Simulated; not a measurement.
# GeH4 (germane): levels of theory compared

Aim: a comparison of 6 runs (CAM-B3LYP/STO-3G, HSE06/STO-3G, SVWN5/STO-3G, wB97X/STO-3G, BCCD(T)/STO-3G, CCSDT(Q)/STO-3G) of GeH4 (germane). 

The results are computed with an electronic-structure code.

32 further runs of the same task are left out: 3 that didn't finish, 29 set aside as unsound or not needed.

**Experimental background.**

All the values below are taken from reference works and serve as general checks on a calculation rather than fine tests.

The Ge-H bond length of the tetrahedral molecule is given as 1.5251 Å, from infrared and Raman spectroscopy [2], and as 1.527 Å [1]. The two differ by about 0.002 Å, so either can serve as the reference for a computed geometry.

The fundamentals from vibrational spectroscopy are ν1 (a1) at 2106 cm⁻¹, ν2 (e) at 930.9 cm⁻¹, ν3 (t2) at 2113.6 cm⁻¹ and ν4 (t2) at 819.3 cm⁻¹ [3]. The antisymmetric stretch is also listed at 2114 cm⁻¹ [1]. In these older values the two stretches lie about 8 cm⁻¹ apart; later high-resolution work puts them closer still, within roughly 1 cm⁻¹, so their order is a poor test of a harmonic calculation. Against a static calculation, zero-point motion lengthens the bond by roughly 0.01 Å, and anharmonicity lowers the stretching fundamentals by roughly 80 cm⁻¹ from their harmonic values.

Soft X-ray absorption shows Ge 3p excitation lines at 124.7 and 129.7 eV [4]. These compare with energies of core-excited states, not with ground-state orbital energies.

The ⁷³Ge NMR shift is −283.7 ppm relative to Me4Ge [5], probably measured in the liquid or in solution rather than in the gas, so it is only a rough guide for the free molecule; a computed counterpart needs the shielding of both molecules at the same level of theory.

Two energies call for caution. The proton affinity, for formation of GeH5⁺, is 166.2 kcal/mol from work of 1980 [6]; it is tied to the scale of its time, and the later scale is higher. The first ionisation potential is listed as 11.33 eV [6], an old onset value well above the adiabatic threshold of about 10.5 eV from later photoionisation work, and it is not a sound reference for an adiabatic calculation.

Sources

[1] a printed reference work, on XH stretching frequencies of simple hydrides
[2] a printed reference work, on gas-phase molecular structures, bond lengths and angles
[3] a printed reference work, on vibrational frequencies of small polyatomic molecules
[4] a printed reference work, on synchrotron absorption and photoionization spectroscopy of molecules
[5] a printed reference work, on NMR chemical shifts of germanium, tin and lead
[6] a printed reference work, on gas-phase ion energetics and ionization potentials

The runs below aren't set against these values.

**1. The structure to begin with**

GeH4: 5 atoms, total charge 0, spin state singlet. As SMILES, `[GeH4]`. The H3–Ge1 distance was set to 3.835 Å, away from the relaxed value. At this shape a bond of the SMILES string is far longer than usual.

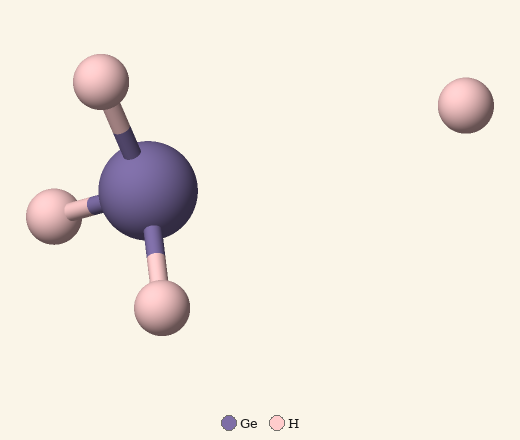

The structure, seen from a chosen angle (germanium purple, hydrogen pink).

**2. The energy at CAM-B3LYP/STO-3G (run 1)**

File input.yaml:

```yaml
crystal:
  periodic: [false, false, false]
  atoms:
    - symbol: Ge
      position_ang: [1.858479, 0.045251, -1.356321]
    - symbol: H
      position_ang: [3.006479, -0.711149, -0.675721]
    - symbol: H
      position_ang: [-1.238800, -0.030000, 0.904200]
    - symbol: H
      position_ang: [1.529179, -0.623949, -2.696921]
    - symbol: H
      position_ang: [2.278179, 1.500551, -1.600421]
basis:
  gaussian:
    orbitals: STO-3G
accuracy: high
hamiltonian:
  xc: {name: CAM-B3LYP}
```

On the command line:

```console
$ dft run input.yaml --threads 1 --pin off --max-ram 2610MiB --events-out events.jsonl --progress --plain --runs-dir runs
```

Log:

```text
Warning: RAYON_NUM_THREADS=1 ignored (pool sized by the plan → 1); use --threads N
Functional definition: CAM-B3LYP
  name "CAM-B3LYP"
  parameter alpha = 0.19
  parameter beta = 0.46
  parameter omega = 0.33/bohr
  parameter ac = 0.81
  exchange = (1 - alpha - beta)*b88_x + beta*b88_x_sr(omega) + alpha*exact_x + beta*exact_x_lr(omega)
  correlation = (1 - ac)*vwn5_c + ac*lyp_c
278 factors; integrals over basis functions are off by at most 3.6e-9 eV
109 factors; integrals over basis functions are off by at most 7.2e-10 eV
mean field evaluation 1: about -55902.2821 eV, gradient 6.9e1 eV
mean field evaluation 2: about -55909.1981 eV, gradient 3.7e1 eV
mean field evaluation 4: about -55914.4175 eV, gradient 1.4e1 eV
mean field evaluation 8: about -55917.6162 eV, gradient 1.7e1 eV
mean field evaluation 16: about -55924.2768 eV, gradient 2.3e-6 eV
mean field -55924.27678562 eV, -2055.1792650354 hartree, gradient 7.5e-9 eV, S^2 0.000000; 0 other end points of the search recorded, 0 dependent functions left out
reference -55924.27679973 eV, -2055.1792655538 hartree; 18, 18 occupied and 4, 4 virtual orbitals, 278 factors
Total energy: -55924.27679973 eV, -2055.1792655538 hartree
```

Run time: 1.3 s. Hardware: 1 thread of Arm Neoverse V1, shared host; peak memory 0.091 GiB.

**3. A single-point energy at HSE06/STO-3G (run 2)**

File input.yaml:

```yaml
crystal:
  periodic: [false, false, false]
  atoms:
    - {symbol: Ge, position_ang: [1.858479, 0.045251, -1.356321]}
    - {symbol: H, position_ang: [3.006479, -0.711149, -0.675721]}
    - {symbol: H, position_ang: [-1.238800, -0.030000, 0.904200]}
    - {symbol: H, position_ang: [1.529179, -0.623949, -2.696921]}
    - {symbol: H, position_ang: [2.278179, 1.500551, -1.600421]}
basis:
  gaussian: {orbitals: STO-3G}
hamiltonian: {xc: {name: HSE06}}
accuracy: high
```

On the command line:

```console
$ dft run input.yaml --threads 1 --pin off --max-ram 2610MiB --events-out events.jsonl --progress --plain --runs-dir runs
```

Log:

```text
Warning: RAYON_NUM_THREADS=1 ignored (pool sized by the plan → 1); use --threads N
Functional definition: HSE06
  name "HSE06"
  parameter a = 0.25
  parameter omega = 0.11/bohr
  exchange = pbe_x - a*pbe_x_sr(omega) + a*exact_x_sr(omega)
  correlation = pbe_c
278 factors; integrals over basis functions are off by at most 3.6e-9 eV
54 factors; integrals over basis functions are off by at most 5.8e-10 eV
mean field evaluation 1: about -55850.0209 eV, gradient 9.6e1 eV
mean field evaluation 2: about -55892.0874 eV, gradient 5.6e1 eV
mean field evaluation 4: about -55906.6919 eV, gradient 1.6e1 eV
mean field evaluation 8: about -55909.3566 eV, gradient 1.0e1 eV
mean field evaluation 16: about -55917.6232 eV, gradient 2.4e-4 eV
mean field -55917.62322090 eV, -2054.9347510419 hartree, gradient 9.4e-9 eV, S^2 0.000000; 0 other end points of the search recorded, 0 dependent functions left out
reference -55917.62322290 eV, -2054.9347511152 hartree; 18, 18 occupied and 4, 4 virtual orbitals, 278 factors
Total energy: -55917.62322290 eV, -2054.9347511152 hartree
```

Run time: 1.5 s. Hardware: 1 thread of Arm Neoverse V1, shared host; peak memory 0.091 GiB.

Runs 3 to 5 aren't shown in full; the table further down has their settings and results.

**4. A single-point energy at CCSDT(Q)/STO-3G (run 6)**

input.yaml, as its differences from that of step 3:

```diff
@@ -9,4 +9,9 @@
 basis:
-  gaussian: {orbitals: STO-3G}
-hamiltonian: {xc: {name: HSE06}}
+  gaussian:
+    orbitals: STO-3G
+correlation:
+  method: ccsdt_q
+  frozen_orbitals: {Ge: 9, H: 0}
 accuracy: high
+scf:
+  omitted_lower_state_checks: [cluster_reference, increment]
```

On the command line:

```console
$ dft run input.yaml --threads 1 --pin off --max-ram 2610MiB --events-out events.jsonl --progress --plain --runs-dir runs
```

Log:

```text
Warning: RAYON_NUM_THREADS=1 ignored (pool sized by the plan → 1); use --threads N
[... 12 lines left out ...]
9 core orbitals not correlated: weight in the atoms' cores, before any rotation towards them, 1.000 or more for the frozen orbitals, at most 0.000 for the correlated occupied ones
[... 31 lines left out ...]
WARN: these amplitudes may be one of several solutions (largest doubles amplitude 0.92, level shift 13.24 eV)
Total energy: -55891.11470639 eV, -2053.9605811017 hartree
Checks for a lower state left out: cluster_reference, increment
```

It took 0.38 s on 1 thread of Arm Neoverse V1, shared host.

**5. The series**

```tsv
run	level	frozen core orbitals	energy (Eh)	wall time
1	CAM-B3LYP/STO-3G	–	-2055.179266	1.3 s
2	HSE06/STO-3G	–	-2054.934751	1.5 s
3	SVWN5/STO-3G	–	-2051.758379	1.1 s
4	wB97X/STO-3G	–	-2055.175513	5.1 s
5	BCCD(T)/STO-3G	9	-2053.961501	0.24 s
6	CCSDT(Q)/STO-3G	9	-2053.960581	0.38 s
```

**6. Outcome**

| quantity | value |
| --- | --- |
| run 6: total energy | -2053.96058 Eh |
| run 6: correlation energy (9 core orbitals frozen) | -256.8 mEh |
| run 6: T1 diagnostic | 0.027 |

What this shows: Totals of different functionals can't be ranked against each other. In runs 5, 6 the log says that unrestricted orbitals would lower the reference, so the values rest on an unstable closed-shell determinant (other closed-shell runs at this shape may share the fault). In runs 1, 2, 3, 4, 5, 6 the basis is minimal, so the values are rough. In runs 1, 2, 3, 4 a closed-shell determinant meets a far-stretched bond, which it describes badly. All runs together took 9.7 s, the longest 5.1 s.
